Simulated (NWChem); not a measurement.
# GeH4 (germane): levels of theory compared

Wanted: a comparison of 6 runs (HF/def2-SVP, HF/def2-TZVP, B3LYP/6-31G*, SVWN5/def2-TZVP, MP2/def2-TZVP, CCSD(T)/def2-TZVP) of GeH4 (germane). 

The calculation is run with NWChem 7.3.0.

1 further run of the same task is left out (set aside as unsound or not needed).

**Experimental background.**

All the values below are taken from reference works and serve as general checks on a calculation rather than fine tests.

The Ge-H bond length of the tetrahedral molecule is given as 1.5251 Å, from infrared and Raman spectroscopy [2], and as 1.527 Å [1]. The two differ by about 0.002 Å, so either can serve as the reference for a computed geometry.

The fundamentals from vibrational spectroscopy are ν1 (a1) at 2106 cm⁻¹, ν2 (e) at 930.9 cm⁻¹, ν3 (t2) at 2113.6 cm⁻¹ and ν4 (t2) at 819.3 cm⁻¹ [3]. The antisymmetric stretch is also listed at 2114 cm⁻¹ [1]. In these older values the two stretches lie about 8 cm⁻¹ apart; later high-resolution work puts them closer still, within roughly 1 cm⁻¹, so their order is a poor test of a harmonic calculation. Against a static calculation, zero-point motion lengthens the bond by roughly 0.01 Å, and anharmonicity lowers the stretching fundamentals by roughly 80 cm⁻¹ from their harmonic values.

Soft X-ray absorption shows Ge 3p excitation lines at 124.7 and 129.7 eV [4]. These compare with energies of core-excited states, not with ground-state orbital energies.

The ⁷³Ge NMR shift is −283.7 ppm relative to Me4Ge [5], probably measured in the liquid or in solution rather than in the gas, so it is only a rough guide for the free molecule; a computed counterpart needs the shielding of both molecules at the same level of theory.

Two energies call for caution. The proton affinity, for formation of GeH5⁺, is 166.2 kcal/mol from work of 1980 [6]; it is tied to the scale of its time, and the later scale is higher. The first ionisation potential is listed as 11.33 eV [6], an old onset value well above the adiabatic threshold of about 10.5 eV from later photoionisation work, and it is not a sound reference for an adiabatic calculation.

Sources

[1] a printed reference work, on XH stretching frequencies of simple hydrides
[2] a printed reference work, on gas-phase molecular structures, bond lengths and angles
[3] a printed reference work, on vibrational frequencies of small polyatomic molecules
[4] a printed reference work, on synchrotron absorption and photoionization spectroscopy of molecules
[5] a printed reference work, on NMR chemical shifts of germanium, tin and lead
[6] a printed reference work, on gas-phase ion energetics and ionization potentials

This is context; the session makes no direct comparison.

### 1 The molecule

The species is GeH4 (5 atoms), meant as a singlet with charge 0. SMILES: `[GeH4]`. The coordinates come from a PBE0-D4/def2-TZVP relaxation.

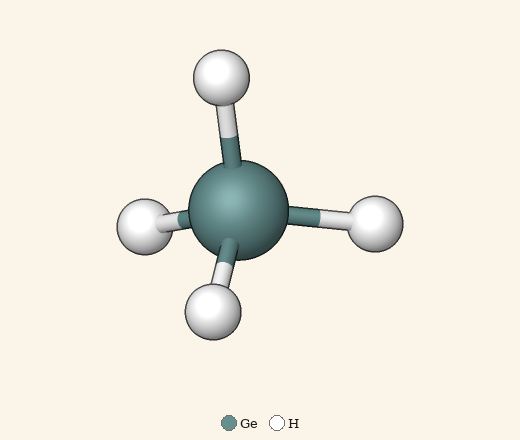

The structure, seen from a chosen angle (germanium teal, hydrogen white).

### 2 Energy and gradient at HF/def2-SVP (run 1)

The input, geh4.nw:

```
start geh4
memory stack 880 mb heap 220 mb global 1100 mb
geometry noautosym nocenter noautoz
Ge     0.000100     0.000100     0.000000
H      1.148100    -0.756300     0.680600
H     -1.238800    -0.030000     0.904200
H     -0.329200    -0.669100    -1.340600
H      0.419800     1.455400    -0.244100
end
basis spherical bse
Ge library def2-SVP
H library def2-SVP
end
scf
thresh 1e-08
maxiter 80
print medium
end
task scf gradient
```

The run is started by

```
nwchem geh4.nw > geh4.out
```

The program printed:

```text
[...]
  functions       =    52
[...]
  wavefunction    = RHF
[...]
         Total SCF energy =  -2077.413763019071
      One-electron energy =  -2987.730283339118
      Two-electron energy =    864.896092830322
 Nuclear repulsion energy =     45.420427489725
        Time for solution =      2.2s
[...]
                         RHF ENERGY GRADIENTS
    atom               coordinates                        gradient
                 x          y          z           x          y          z
   1 Ge      0.000189   0.000189   0.000000    0.000026  -0.000005   0.000013
   2 H       2.169594  -1.429200   1.286148    0.000208  -0.000159   0.000133
   3 H      -2.340993  -0.056692   1.708690   -0.000242  -0.000015   0.000175
   4 H      -0.622098  -1.264416  -2.533367   -0.000075  -0.000148  -0.000269
   5 H       0.793307   2.750307  -0.461282    0.000084   0.000326  -0.000052
[...]
```

It took 3.3 s on 1 thread of AMD EPYC 9R45 (Zen 5), shared host; peak memory 0.1 GiB.

### 3 Energy and gradient at HF/def2-TZVP (run 2)

The input, run.py:

```python
from ase import Atoms
from ase.calculators.nwchem import NWChem

mol = Atoms(['Ge', 'H', 'H', 'H', 'H'], positions=[
    [0.000100, 0.000100, -0.000000],
    [1.148100, -0.756300, 0.680600],
    [-1.238800, -0.030000, 0.904200],
    [-0.329200, -0.669100, -1.340600],
    [0.419800, 1.455400, -0.244100],
])

calc = NWChem(
    label='geh4',
    theory='scf',
    memory='2200 mb',
    basis='def2-TZVP',
    basispar='spherical bse',
    scf={'nopen': '0', 'rhf': None, 'thresh': '1e-08', 'maxiter': '80'},
)
mol.calc = calc

forces = mol.get_forces()
e = mol.get_potential_energy()
print(f"E = {e:.6f} eV")
print("forces (eV/A):")
for s, f in zip(mol.symbols, forces):
    print(f"{s:2s} {f[0]:10.5f} {f[1]:10.5f} {f[2]:10.5f}")
print("dipole (e A):", mol.get_dipole_moment().round(4))
```

The run is started by

```
export ASE_NWCHEM_COMMAND="nwchem PREFIX.nwi > PREFIX.nwo"
python run.py
```

The program printed:

```text
E = -56536.503566 eV
forces (eV/A):
Ge   -0.00129    0.00026   -0.00067
H     0.00519   -0.00231    0.00257
H    -0.00473    0.00031    0.00355
H    -0.00072   -0.00165   -0.00473
H     0.00154    0.00339   -0.00072
dipole (e A): [ 0.0001  0.0001 -0.    ]
```

The calculator wrote geh4.nwi:

```
title "geh4"

permanent_dir geh4

scratch_dir geh4

start geh4

geometry units angstrom nocenter noautosym noautoz
  Ge 1.0000000000000000e-04 1.0000000000000000e-04 -0.0000000000000000e+00
  H  1.1480999999999999e+00 -7.5629999999999997e-01 6.8059999999999998e-01
  H  -1.2387999999999999e+00 -2.9999999999999999e-02 9.0420000000000000e-01
  H  -3.2919999999999999e-01 -6.6910000000000003e-01 -1.3406000000000000e+00
  H  4.1980000000000001e-01 1.4554000000000000e+00 -2.4410000000000001e-01
end

memory 2200 mb

basis spherical bse noprint
   * library def2-TZVP
end

scf
  nopen 0
  rhf
  thresh 1e-08
  maxiter 80
end

task scf gradient
```

geh4.nwo:

```text
Northwest Computational Chemistry Package (NWChem) 7.3.0
             --------------------------------------------------------

           Job information
           ---------------

    nwchem branch   = 7.3.0
    use scalapack   = T
    input           = geh4.nwi
    prefix          = geh4.
    data base       = geh4/geh4.db
    status          = startup
    nproc           =        1

           Memory information
           ------------------

[... 5 lines left out ...]
    hardfail = no
[... 124 lines left out ...]
         Quadratically convergent ROHF
[... 14 lines left out ...]
       Final RHF  results
[... 4 lines left out ...]
      Two-electron energy =    865.157083701756
[... 37 lines left out ...]
                       ROHF Final Molecular Orbital Analysis
[... 216 lines left out ...]
                 ----------------------------------------
                 |  Time  |  1-e(secs)   |  2-e(secs)   |
                 ----------------------------------------
                 |  CPU   |       0.00   |       0.82   |
                 ----------------------------------------
                 |  WALL  |       0.00   |       0.82   |
                 ----------------------------------------

 Task  times  cpu:        7.7s     wall:        7.7s
 Total times  cpu:        7.8s     wall:        7.8s
```

Run time: 8.7 s. Hardware: 1 thread of AMD EPYC 9R45 (Zen 5), shared host; peak memory 0.11 GiB.

Runs 3 to 4 aren't shown in full; the table further down has their settings and results.

### 4 Energy and forces at MP2/def2-TZVP (run 5)

The input, geh4.xyz:

```xyz
5
GeH4
Ge     0.000100     0.000100     0.000000
H      1.148100    -0.756300     0.680600
H     -1.238800    -0.030000     0.904200
H     -0.329200    -0.669100    -1.340600
H      0.419800     1.455400    -0.244100
```

The input, geh4.nw:

```
start geh4
title "GeH4"
memory total 2200 mb
geometry noautosym nocenter noautoz
  load format xyz geh4.xyz
end
basis spherical bse
  * library def2-TZVP
end
scf
  thresh 1e-08
  maxiter 80
  print medium
end
mp2
  freeze core 9
  tight
end
task mp2 gradient
```

The run is started by

```
nwchem geh4.nw > geh4.out
```

The program printed:

```text
[...]
  functions       =    72
[...]
  wavefunction    = RHF
[...]
         Total SCF energy =  -2077.678201162367
      One-electron energy =  -2988.255712353776
      Two-electron energy =    865.157083701684
 Nuclear repulsion energy =     45.420427489725
        Time for solution =      6.5s
[...]
          Total MP2 energy         -2077.943774567896
[...]
                         mp2 ENERGY GRADIENTS
    atom               coordinates                        gradient
                 x          y          z           x          y          z
   1 Ge      0.000189   0.000189   0.000000    0.000023  -0.000006   0.000013
   2 H       2.169594  -1.429200   1.286148    0.002452  -0.001634   0.001462
   3 H      -2.340993  -0.056692   1.708690   -0.002662  -0.000072   0.001941
   4 H      -0.622098  -1.264416  -2.533367   -0.000717  -0.001453  -0.002887
   5 H       0.793307   2.750307  -0.461282    0.000904   0.003166  -0.000529
[...]
```

Run time: 18 s. Hardware: 1 thread of AMD EPYC 9R45 (Zen 5), shared host; peak memory 0.18 GiB.

### 5 The energy at CCSD(T)/def2-TZVP (run 6)

The input, geh4.nw:

```
start geh4
title "GeH4"
memory 2200 mb
charge 0

geometry units angstroms noautosym nocenter noautoz
 Ge    0.000100    0.000100    0.000000
 H     1.148100   -0.756300    0.680600
 H    -1.238800   -0.030000    0.904200
 H    -0.329200   -0.669100   -1.340600
 H     0.419800    1.455400   -0.244100
end

basis spherical bse
 Ge library def2-TZVP
 H library def2-TZVP
end

scf
 thresh 1e-08
 maxiter 80
 noprint "final vectors analysis"
end

ccsd
 freeze core 9
 maxiter 60
end

task ccsd(t) energy
```

The run is started by

```
nwchem geh4.nw > geh4.out
```

The program printed:

```text
[...]
  functions       =    72
[...]
  wavefunction    = RHF
[...]
         Total SCF energy =  -2077.678201162442
      One-electron energy =  -2988.255712353570
      Two-electron energy =    865.157083701403
 Nuclear repulsion energy =     45.420427489725
        Time for solution =      6.6s
[...]
 Total MP2 energy:          -2077.943774567969285
[...]
             energy      energy      error      ampl     ampl      Block
                                                time     time      time
[...]
 Total CCSD energy:          -2077.965428665130275
[...]
 Total CCSD+T(CCSD) energy:          -2077.974435662252290
[...]
 Total CCSD(T) energy:               -2077.973500757439069
[...]
```

It took 33 s on 1 thread of AMD EPYC 9R45 (Zen 5), shared host; peak memory 0.16 GiB.

### 6 The series

```tsv
run	level	Cartesian functions	iteration cap	energy (Eh)	dipole moment (D)	HOMO energy (eV)	LUMO energy (eV)	wall time
1	HF/def2-SVP	no	80	-2077.413763	0.00	-12.87	4.63	3.3 s
2	HF/def2-TZVP	no	80	-2077.678201	0.00	-12.88	4.09	8.7 s
3	B3LYP/6-31G* (Cartesian functions)	yes	100	-2079.153220	0.00	-9.38	1.42	5.4 s
4	SVWN5/def2-TZVP	no	100	-2076.188723	0.00	-8.38	0.01	6.6 s
5	MP2/def2-TZVP	no	80	-2077.943775	0.00	-12.88	4.09	18 s
6	CCSD(T)/def2-TZVP	no	80	-2077.973501	–	–	–	33 s
```

### 7 What came out

| quantity | value |
| --- | --- |
| run 6: total energy | -2077.97350 Eh |
| run 6: correlation energy (9 core orbitals frozen) | -295.3 mEh |
| run 6: (T) correction | -8.07 mEh |

In words: Below the HF energy at the same shape and in the same basis (def2-TZVP): MP2 -265.6 mEh; CCSD(T) -295.3 mEh. Over runs 1, 2, 3, 4 the HOMO–LUMO gap runs from 8.39 eV (SVWN5/def2-TZVP) to 17.50 eV (HF/def2-SVP). The two ends differ in method and basis. Totals of different functionals can't be ranked against each other. All runs together took 75 s, the longest 33 s.
